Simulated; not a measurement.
**PbTe (SMILES [Te][Pb]): wB97X/def2-TZVPP (core potential)**

What is the vertical ionisation energy of PbTe at wB97X/def2-TZVPP (core potential)? 

Program for the calculation: unnamed code.

3 further runs of the same task are left out: 3 that didn't finish.

**Experimental background.**

These values, all taken from reference works, describe the free molecule and not the rock-salt crystal. The equilibrium bond length from microwave spectroscopy is $r_e = 2.5950$ Å [2]. It corresponds to the minimum of a computed potential curve, with no correction for vibrational averaging.

The harmonic frequency of the $X\,^1\Sigma$ ground state is $\omega_e = 211.8\ \mathrm{cm^{-1}}$, from an old compilation based on the band heads of electronic spectra [3]. It is to be compared with a harmonic frequency, though heads are displaced from band origins, so agreement to the last digit means little.

Band heads also give $\omega_e$ for five excited states: $141.37\ \mathrm{cm^{-1}}$ for $A$, $145.51\ \mathrm{cm^{-1}}$ for $B$, $142.6\ \mathrm{cm^{-1}}$ for $D$, $176.4\ \mathrm{cm^{-1}}$ for $F$ and $159.6\ \mathrm{cm^{-1}}$ for $G$ [3]. All lie below the ground-state value. In so heavy a molecule spin-orbit coupling mixes the excited states, and a calculation has to include it before its states can be matched to these.

The compiled bond dissociation enthalpy, for PbTe going to Pb and Te, is $249.8 \pm 10\ \mathrm{kJ\,mol^{-1}}$ [1], which makes it a coarse test. Here spin-orbit coupling is decisive: it lowers the separated atoms by roughly $1.3$ eV in total and the molecule by much less, so a calculation without it overbinds.

Sources

[1] a printed reference work, on cation exchange thermodynamics in metal chalcogenide nanomaterials
[2] a printed reference work, on gas-phase molecular structures of inorganic molecules
[3] a printed reference work, on spectroscopic constants of diatomic molecules

This is context; the session makes no direct comparison.

## 1. The structure to begin with

The species is PbTe (2 atoms), meant as a singlet with charge 0. As SMILES, `[Te][Pb]`. The shape is that of a PBE0-D4/def2-TZVP optimisation.

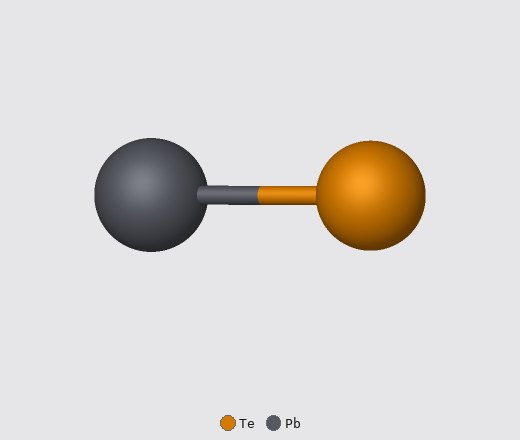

The structure, seen from a chosen angle (tellurium orange, lead dark grey).

## 2. A single-point energy at wB97X/def2-TZVPP (core potential)

The input, input.yaml:

```yaml
basis:
  gaussian:
    orbitals: def2-TZVPP
crystal:
  periodic: [false, false, false]
  atoms:
    - {symbol: Te, position_ang: [-0.000000, 0.000000, -0.008980]}
    - {symbol: Pb, position_ang: [0.000000, -0.000000, 2.580890]}
output: {orbitals: {seedname: orbitals}}
hamiltonian:
  xc: {name: wB97X}
accuracy: high
```

Launch:

```bash
$ dft run input.yaml --threads 1 --pin off --max-ram 3480MiB --events-out events.jsonl --progress --plain --runs-dir runs
```

Output:

```text
Warning: RAYON_NUM_THREADS=1 ignored (pool sized by the plan → 1); use --threads N
Functional definition: wB97X
  name "wB97X"
  parameter omega = 0.3/bohr
  parameter cx = 0.157706
  parameter cx1 = 0.726479
  parameter cx2 = 1.04760
  parameter cx3 = -5.70635
  parameter cx4 = 13.2794
  parameter css1 = -4.33879
  parameter css2 = 18.2308
  parameter css3 = -31.7430
  parameter css4 = 17.2901
  parameter cos1 = 2.37031
  parameter cos2 = -11.3995
  parameter cos3 = 6.58405
  parameter cos4 = -3.78132
  exchange = spin_sum(e_x_unif_sr(omega)*poly(b97_u_x, 1 - cx, cx1, cx2, cx3, cx4)) + cx*exact_x_sr(omega)
      + exact_x_lr(omega)
  correlation = spin_sum(e_c_pw_same_spin*poly(b97_u_same, 1, css1, css2, css3, css4))
      + integral(e_c_pw_opposite_spin*poly(b97_u_opposite, 1, cos1, cos2, cos3, cos4))
1756 factors; integrals over basis functions are off by at most 3.4e-9 eV
359 factors; integrals over basis functions are off by at most 2.2e-9 eV
mean field evaluation 1: about -12543.4104 eV, gradient 2.0e1 eV
mean field evaluation 2: about -12541.4179 eV, gradient 3.5e1 eV
mean field evaluation 4: about -12545.3337 eV, gradient 5.1e-1 eV
mean field evaluation 8: about -12545.3445 eV, gradient 6.5e-2 eV
mean field evaluation 16: about -12545.3445 eV, gradient 1.4e-4 eV
mean field -12545.34453367 eV, -461.0329080723 hartree, gradient 2.2e-8 eV, S^2 0.000000; 0 other end points of the search recorded, 0 dependent functions left out
reference -12545.34453154 eV, -461.0329079941 hartree; 23, 23 occupied and 77, 77 virtual orbitals, 1756 factors
Total energy: -12545.34453154 eV, -461.0329079941 hartree
```

Wall time 35 s (1 thread of Arm Neoverse V1, shared host); peak memory 0.5 GiB.

## 3. The doublet cation at the same level

The input, molecule.yaml:

```yaml
basis:
  gaussian:
    orbitals: def2-TZVPP
crystal:
  periodic: [false, false, false]
  atoms:
    - symbol: Te
      position_ang: [-0.000000, 0.000000, -0.008980]
    - symbol: Pb
      position_ang: [0.000000, -0.000000, 2.580890]
magnetization:
  spin_polarized: true
  initial_magnetization: 1
hamiltonian:
  xc: {name: wB97X}
output: {orbitals: {seedname: orbitals}}
total_charge: 1
accuracy: high
```

Launch:

```bash
$ dft run molecule.yaml --threads 1 --pin off --max-ram 3480MiB --events-out events.jsonl --progress --plain --runs-dir runs
```

Output, cut to the lines that bear on the results:

```text
Warning: RAYON_NUM_THREADS=1 ignored (pool sized by the plan → 1); use --threads N
[... 2 set-up lines as earlier in the session ...]
[...]
      + exact_x_lr(omega)
[...]
      + integral(e_c_pw_opposite_spin*poly(b97_u_opposite, 1, cos1, cos2, cos3, cos4))
1756 factors; integrals over basis functions are off by at most 3.4e-9 eV
359 factors; integrals over basis functions are off by at most 2.2e-9 eV
[...]
mean field -12537.18820968 eV, -460.7331686943 hartree, gradient 1.3e-8 eV, S^2 0.754020; 4 other end points of the search recorded, 0 dependent functions left out
reference -12537.18820743 eV, -460.7331686116 hartree; 23, 22 occupied and 77, 78 virtual orbitals, 1756 factors
Total energy: -12537.18820743 eV, -460.7331686116 hartree
```

It took 2.7 min on 1 thread of Arm Neoverse V1, shared host; peak memory 0.82 GiB.

## 4. Summary of results

At wB97X/def2-TZVPP (core potential):

```
                                          quantity          value
                        singlet PbTe: total energy  -461.03291 Eh
                         singlet PbTe: HOMO energy       -8.31 eV
                         singlet PbTe: LUMO energy       -0.93 eV
                       singlet PbTe: HOMO–LUMO gap        7.39 eV
                      doublet cation: total energy  -460.73317 Eh
doublet cation: HOMO energy (highest over α and β)      -14.08 eV
 doublet cation: LUMO energy (lowest over α and β)       -8.28 eV
                              doublet cation: ⟨S²⟩          0.754
vertical ionisation energy (to the doublet cation)       8.156 eV
```

In words: The vertical ionisation energy comes to 8.16 eV (787 kJ/mol). The negative HOMO energy of the first species, 8.31 eV, lies 0.16 eV above that difference.
